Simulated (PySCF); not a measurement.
**UB3LYP/ccECP-cc-pVDZ (core potential) run of PH (SMILES [PH])**

Aim: the energy change on altering one bond length of PH at UB3LYP/ccECP-cc-pVDZ (core potential), from 2 runs. Input form: a Python script.

Program for the calculation: PySCF 2.14.0.

6 further runs of the same task are left out: 6 set aside as unsound or not needed.

**Experimental background.**

The values here are for the free PH radical in the gas phase and its deuterated form PD, all taken from reference works. For the X ³Σ⁻ ground state, an equilibrium P–H bond length of 1.422 Å is tabulated [2]. Rotational analysis of the emission bands of ³¹P²H gives r₀ = 1.429 Å in the same state and 1.461 Å in the excited A ³Π state [3], so the bond lengthens by 0.032 Å on excitation. The r₀ values are effective lengths for the lowest vibrational level and include zero-point motion, which makes them longer than the equilibrium length by roughly 0.01 Å.

The rotational constants B₀, from the electronic emission spectrum, are 8.412 cm⁻¹ (X ³Σ⁻) and 8.025 cm⁻¹ (A ³Π) for ³¹P¹H, and 4.363 and 4.175 cm⁻¹ for the same two states of ³¹P²H [3]. Deuteration nearly halves B₀ because it almost doubles the reduced mass, while the drop from X to A in both isotopologues reflects the longer bond of the excited state. These constants also refer to the lowest vibrational level, and so lie slightly below the equilibrium constants.

The harmonic frequency ωₑ of the ground state is tabulated as 2380 cm⁻¹ [2], but this is an old value, and later measurements give about 2365 cm⁻¹. The electron affinity of the neutral radical is 1.03 eV [1].

Sources

[1] a printed reference work, on molecular dipole moments, polarizabilities and electron affinities
[2] a printed reference work, on ab initio calculations of small molecule properties
[3] a printed reference work, on spectroscopic constants of diatomic molecules

The runs below aren't set against these values.

### Step 1. Starting point

PH: 2 atoms, total charge 0, spin state triplet. As SMILES, `[PH]`. Geometry: relaxed at GFN2-xTB.

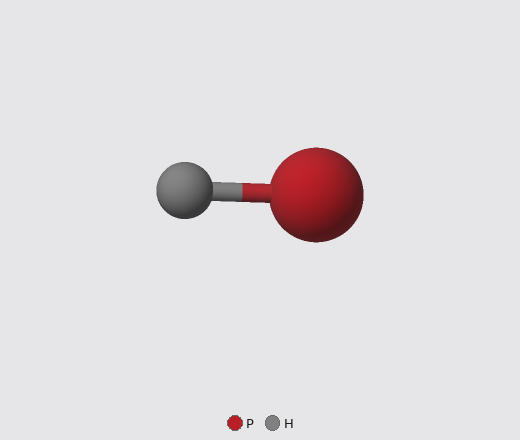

Viewed from a chosen angle; phosphorus red, hydrogen grey.

### Step 2. The energy at UB3LYP/ccECP-cc-pVDZ (core potential)

run.py

```python
# HP
from pyscf import gto, dft

molecule = gto.Mole()
molecule.atom = '''
P      0.000000     0.000000     0.000000
H      0.000000     0.000000     2.643859
'''
molecule.charge = 0
molecule.verbose = 3
molecule.basis = 'ccecp-cc-pvdz'
molecule.max_memory = 1860
molecule.ecp = 'ccecp'
molecule.spin = 2
molecule.unit = 'bohr'
molecule.build()

ks = dft.UKS(molecule)
ks.xc = 'b3lyp'
ks.conv_tol = 1e-10
ks.grids.level = 5
ks.kernel()
if not ks.converged:
    ks = ks.newton().run(ks.mo_coeff, ks.mo_occ)

e_final = ks.e_tot
print('E = %.10f Eh' % e_final)
```

Launch:

```console
OMP_NUM_THREADS=1 python run.py
```

Log:

```text
WARN: HOMO -0.202205914562781 >= LUMO -0.202205914562782

converged SCF energy = -7.06444832237814  <S^2> = 2.0062486  2S+1 = 3.0041629
E = -7.0644483224 Eh
```

Run time: 1.9 s. Hardware: 1 thread of Arm Neoverse V1, shared host; peak memory 0.17 GiB.

### Step 3. The distorted shape

input.py

```python
from pyscf import gto, dft

mol = gto.Mole()
mol.atom = '''
P      0.000000     0.000000    -4.758954
H      0.000000     0.000000     2.643859
'''
mol.basis = 'ccecp-cc-pvdz'
mol.unit = 'bohr'
mol.spin = 2
mol.max_memory = 1860
mol.ecp = 'ccecp'
mol.verbose = 3
mol.build()

ks = dft.UKS(mol, xc='b3lyp')
ks.grids.level = 5
ks.conv_tol = 1e-10
ks.kernel()
if not ks.converged:
    ks = ks.newton().run(ks.mo_coeff, ks.mo_occ)

etot = ks.e_tot
print('E = %.10f Eh' % etot)
```

Launch:

```console
OMP_NUM_THREADS=1 python input.py
```

Log:

```text
converged SCF energy = -6.95088194916279  <S^2> = 2.9884923  2S+1 = 3.5991623
E = -6.9508819492 Eh
```

Run time: 2.6 s. Hardware: 1 thread of Arm Neoverse V1, shared host; peak memory 0.17 GiB.

### Step 4. Outcome

At UB3LYP/ccECP-cc-pVDZ (core potential):

| quantity | value |
| --- | --- |
| first shape: total energy | -7.06445 Eh |
| first shape: dipole moment | 0.70 D |
| first shape: HOMO energy (highest over α and β) | -6.95 eV |
| first shape: LUMO energy (lowest over α and β) | -3.12 eV |
| first shape: ⟨S²⟩ | 2.006 |
| distorted shape: total energy | -6.95088 Eh |
| distorted shape: dipole moment | 0.01 D |
| distorted shape: HOMO energy (highest over α and β) | -7.14 eV |
| distorted shape: LUMO energy (lowest over α and β) | -3.10 eV |
| distorted shape: ⟨S²⟩ | 2.988 |
| energy change with the P1–H2 bond stretched from 1.399 to 3.917 Å | 3.090 eV |

What this shows: With the P1–H2 bond stretched from 1.399 to 3.917 Å the energy rises by 3.09 eV (298 kJ/mol). The first shape isn't relaxed at this level, so the change isn't measured from a minimum. ⟨S²⟩ (distorted shape) is 2.99 where a pure triplet has 2.00: the reference is spin-contaminated.
